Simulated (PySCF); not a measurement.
# SiHCl3 (trichlorosilane): levels of theory compared

Wanted: a comparison of 6 runs (B2PLYP/def2-SVPD, BLYP/def2-SVPD, TPSS/def2-SVPD, r2SCAN/def2-SVPD, revPBE/def2-SVPD, wB97M-V/def2-SVPD) of SiHCl3 (trichlorosilane). Input form: a Python script.

The calculation is run with PySCF 2.14.0.

3 further runs of the same task are left out: 3 set aside as unsound or not needed.

**Experimental background.**

Q: What are the ionisation energies?
A: Photoelectron spectroscopy gives compiled vertical values of 11.94 eV for the a₂ chlorine lone pair and 14.75 eV for the e Si–Cl σ orbital [1].

Q: What is known of the structure and charge distribution?
A: Reference works give an Si–Cl bond length of 2.02 Å, an old value [5], and a total dipole moment of 0.86 D [2].

Q: Where do the Si–H vibrations lie?
A: Older compiled values put the stretch at 2256 cm⁻¹ and the doubly degenerate bend at 802 cm⁻¹ [6]. Later gas-phase values for the bend are about 10 cm⁻¹ higher. The stretch is tabulated as ω_e but is an observed fundamental; anharmonicity places the harmonic wavenumber roughly 70–80 cm⁻¹ above it.

Q: How strong is the Si–H bond?
A: An older compiled dissociation energy is 91.3 kcal/mol at 298 K [4]; later determinations are higher. Zero-point energy, partly offset by the thermal terms, makes the purely electronic dissociation energy larger than the 298 K value by roughly 4 kcal/mol.

Q: How readily do radicals abstract the hydrogen?
A: Arrhenius fits to gas kinetics give compiled activation energies of 4.3 kcal/mol for CH₃, forming CH₄ and SiCl₃, and 6.0 kcal/mol for CF₃, forming CHF₃ and SiCl₃ [3]. These are temperature coefficients of the rate, not classical barrier heights.

Sources

[1] a printed reference work, on photoelectron ionization energies of small inorganic molecules
[2] a printed reference work, on dielectric and dipole properties of inorganic substances
[3] a printed reference work, on gas-phase hydrogen abstraction by radicals from silanes
[4] a printed reference work, on bond dissociation energies of polyatomic molecules
[5] a printed reference work, on covalent bond distances in inorganic molecules
[6] a printed reference work, on molecular constants of gaseous chlorine compounds

The runs below aren't set against these values.

## Step 1: The system as given

SiHCl3 has 5 atoms, charge 0, and is taken as a singlet. As SMILES, `Cl[SiH](Cl)Cl`. Geometry: relaxed at GFN2-xTB.

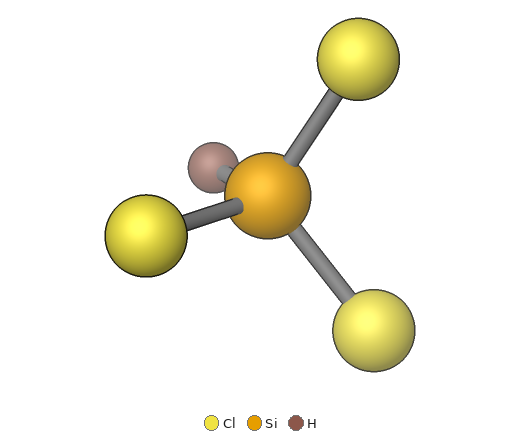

Viewed from a chosen angle; chlorine yellow, silicon amber, hydrogen brown.

## Step 2: The energy at B2PLYP/def2-SVPD (run 1)

The input, run.py:

```python
from pyscf import gto, dft, mp

molecule = gto.M(
    atom='''
Cl   1.673560  -0.567090   0.885730
Si  -0.079730  -0.011930   0.073790
Cl   0.015610   1.916920  -0.485430
Cl  -0.473560  -1.160600  -1.528280
H   -1.135880  -0.177300   1.054190
''',
    basis='def2-svpd',
    max_memory=1860,
    spin=0,
    verbose=4,
)

myscf = dft.RKS(molecule, xc='0.53*HF + 0.47*B88, 0.73*LYP')
myscf.conv_tol = 1e-10
myscf.grids.level = 5
myscf.kernel()
if not myscf.converged:
    myscf = myscf.newton().run(myscf.mo_coeff, myscf.mo_occ)

pt = mp.MP2(myscf, frozen=20).run()
e_tot = myscf.e_tot + 0.27 * pt.e_corr
print('PT2 part  %.8f' % (0.27 * pt.e_corr))
print('Final energy', e_tot)
```

The run is started by

```
$ OMP_NUM_THREADS=1 python run.py
```

What it wrote:

```text
PySCF version 2.14.0

[... 73 lines left out ...]
converged SCF energy = -1669.60557117929
[... 1 line left out ...]
******** <class 'pyscf.mp.mp2.RMP2'> ********
nocc = 13, nmo = 93
frozen orbitals 20
E(RMP2) = -1670.25618205839  E_corr = -0.650610879090373
E(SCS-RMP2) = -1670.23435524282  E_corr = -0.628784063521227
E_corr(same-spin) = -0.175325759292947
E_corr(oppo-spin) = -0.475285119797426
PT2 part  -0.17566494
Final energy -1669.781236116649
```

Wall time 11 s (1 thread of Intel Xeon 6975P-C (Granite Rapids), shared host); peak memory 0.61 GiB.

## Step 3: A single-point energy at BLYP/def2-SVPD (run 2)

The input, run.py:

```python
from pyscf import gto, dft

mol = gto.M(
    atom='''
Cl     1.673560    -0.567090     0.885730
Si    -0.079730    -0.011930     0.073790
Cl     0.015610     1.916920    -0.485430
Cl    -0.473560    -1.160600    -1.528280
H     -1.135880    -0.177300     1.054190
''',
    basis='def2-svpd',
    max_memory=1860,
    verbose=4,
)

ks = dft.RKS(mol, xc='blyp')
ks.conv_tol = 1e-10
ks.grids.level = 5
ks.kernel()
if not ks.converged:
    ks = ks.newton().run(ks.mo_coeff, ks.mo_occ)

e_final = ks.e_tot
print(f'total energy: {e_final:.8f} hartree')
```

The run is started by

```
$ OMP_NUM_THREADS=1 python run.py
```

What it wrote:

```text
PySCF version 2.14.0

[... 73 lines left out ...]
converged SCF energy = -1670.31008833462
total energy: -1670.31008833 hartree
```

Wall time 10 s (1 thread of Intel Xeon 6975P-C (Granite Rapids), shared host); peak memory 0.61 GiB.

Run 3 isn't shown in full; the table further down has it.

## Step 4: A single-point energy at r2SCAN/def2-SVPD (run 4)

The input, input.xyz:

```xyz
5

Cl     1.673560    -0.567090     0.885730
Si    -0.079730    -0.011930     0.073790
Cl     0.015610     1.916920    -0.485430
Cl    -0.473560    -1.160600    -1.528280
H     -1.135880    -0.177300     1.054190
```

The input, run.py:

```python
from pyscf import gto, dft

mol = gto.M(
    atom='input.xyz',
    verbose=4,
    basis='def2-svpd',
    max_memory=1860,
    charge=0,
)

mf = dft.RKS(mol)
mf.xc = 'r2scan'
mf.grids.level = 5
mf.conv_tol = 1e-10
mf.kernel()
if not mf.converged:
    mf = mf.newton().run(mf.mo_coeff, mf.mo_occ)

etot = mf.e_tot
print('E(%s) = %.9f' % ('R2SCAN', etot))
```

The run is started by

```
$ OMP_NUM_THREADS=1 python run.py
```

What it wrote:

```text
PySCF version 2.14.0

[... 74 lines left out ...]
converged SCF energy = -1670.22795565765
E(R2SCAN) = -1670.227955658
```

Run time: 17 s. Hardware: 1 thread of Intel Xeon 6975P-C (Granite Rapids), shared host; peak memory 0.62 GiB.

Run 5 isn't shown in full; the table further down has it.

## Step 5: The energy at wB97M-V/def2-SVPD (run 6)

The input, job.py:

```python
from pyscf import gto, dft

mol = gto.Mole()
mol.atom = '''
Cl   1.673560  -0.567090   0.885730
Si  -0.079730  -0.011930   0.073790
Cl   0.015610   1.916920  -0.485430
Cl  -0.473560  -1.160600  -1.528280
H   -1.135880  -0.177300   1.054190
'''
mol.verbose = 3
mol.max_memory = 1860
mol.charge = 0
mol.basis = 'def2-svpd'
mol.build()

mf = dft.RKS(mol)
mf.xc = 'wb97m-v'
mf.grids.level = 5
mf.nlcgrids.level = 1
mf.conv_tol = 1e-10
mf.kernel()
if not mf.converged:
    mf = mf.newton().run(mf.mo_coeff, mf.mo_occ)

e_final = mf.e_tot
print(f'total energy: {e_final:.8f} hartree')
```

The run is started by

```
$ OMP_NUM_THREADS=1 python job.py
```

What it wrote:

```text
converged SCF energy = -1670.26431743702
total energy: -1670.26431744 hartree
```

It took 52 s on 1 thread of Intel Xeon 6975P-C (Granite Rapids), shared host; peak memory 0.67 GiB.

## Step 6: The series

```csv
run,level,frozen core orbitals,nlc grid,energy (Eh),dipole moment (D),HOMO energy (eV),LUMO energy (eV),wall time
1,B2PLYP/def2-SVPD,20,–,-1669.781236,0.87,-10.67,0.93,11 s
2,BLYP/def2-SVPD,–,–,-1670.310088,0.75,-7.90,-1.03,10 s
3,TPSS/def2-SVPD,–,–,-1670.419962,0.78,-8.24,-0.91,18 s
4,r2SCAN/def2-SVPD,–,–,-1670.227956,0.78,-8.47,-0.66,17 s
5,revPBE/def2-SVPD,–,–,-1670.014393,0.74,-8.06,-1.06,11 s
6,wB97M-V/def2-SVPD,–,1,-1670.264317,0.82,-11.75,1.17,52 s
```

## Step 7: What came out

| quantity | value |
| --- | --- |
| run 6: total energy | -1670.26432 Eh |
| run 6: dipole moment | 0.82 D |
| run 6: HOMO energy | -11.75 eV |
| run 6: LUMO energy | 1.17 eV |
| run 6: HOMO–LUMO gap | 12.92 eV |

The dipole moment (its size) runs from 0.74 D (revPBE/def2-SVPD) to 0.87 D (B2PLYP/def2-SVPD). A double hybrid's value is that of its SCF part. The HOMO–LUMO gap runs from 6.87 eV (BLYP/def2-SVPD) to 12.92 eV (wB97M-V/def2-SVPD). Totals of different functionals can't be ranked against each other. All runs together took 2 min, the longest 52 s.
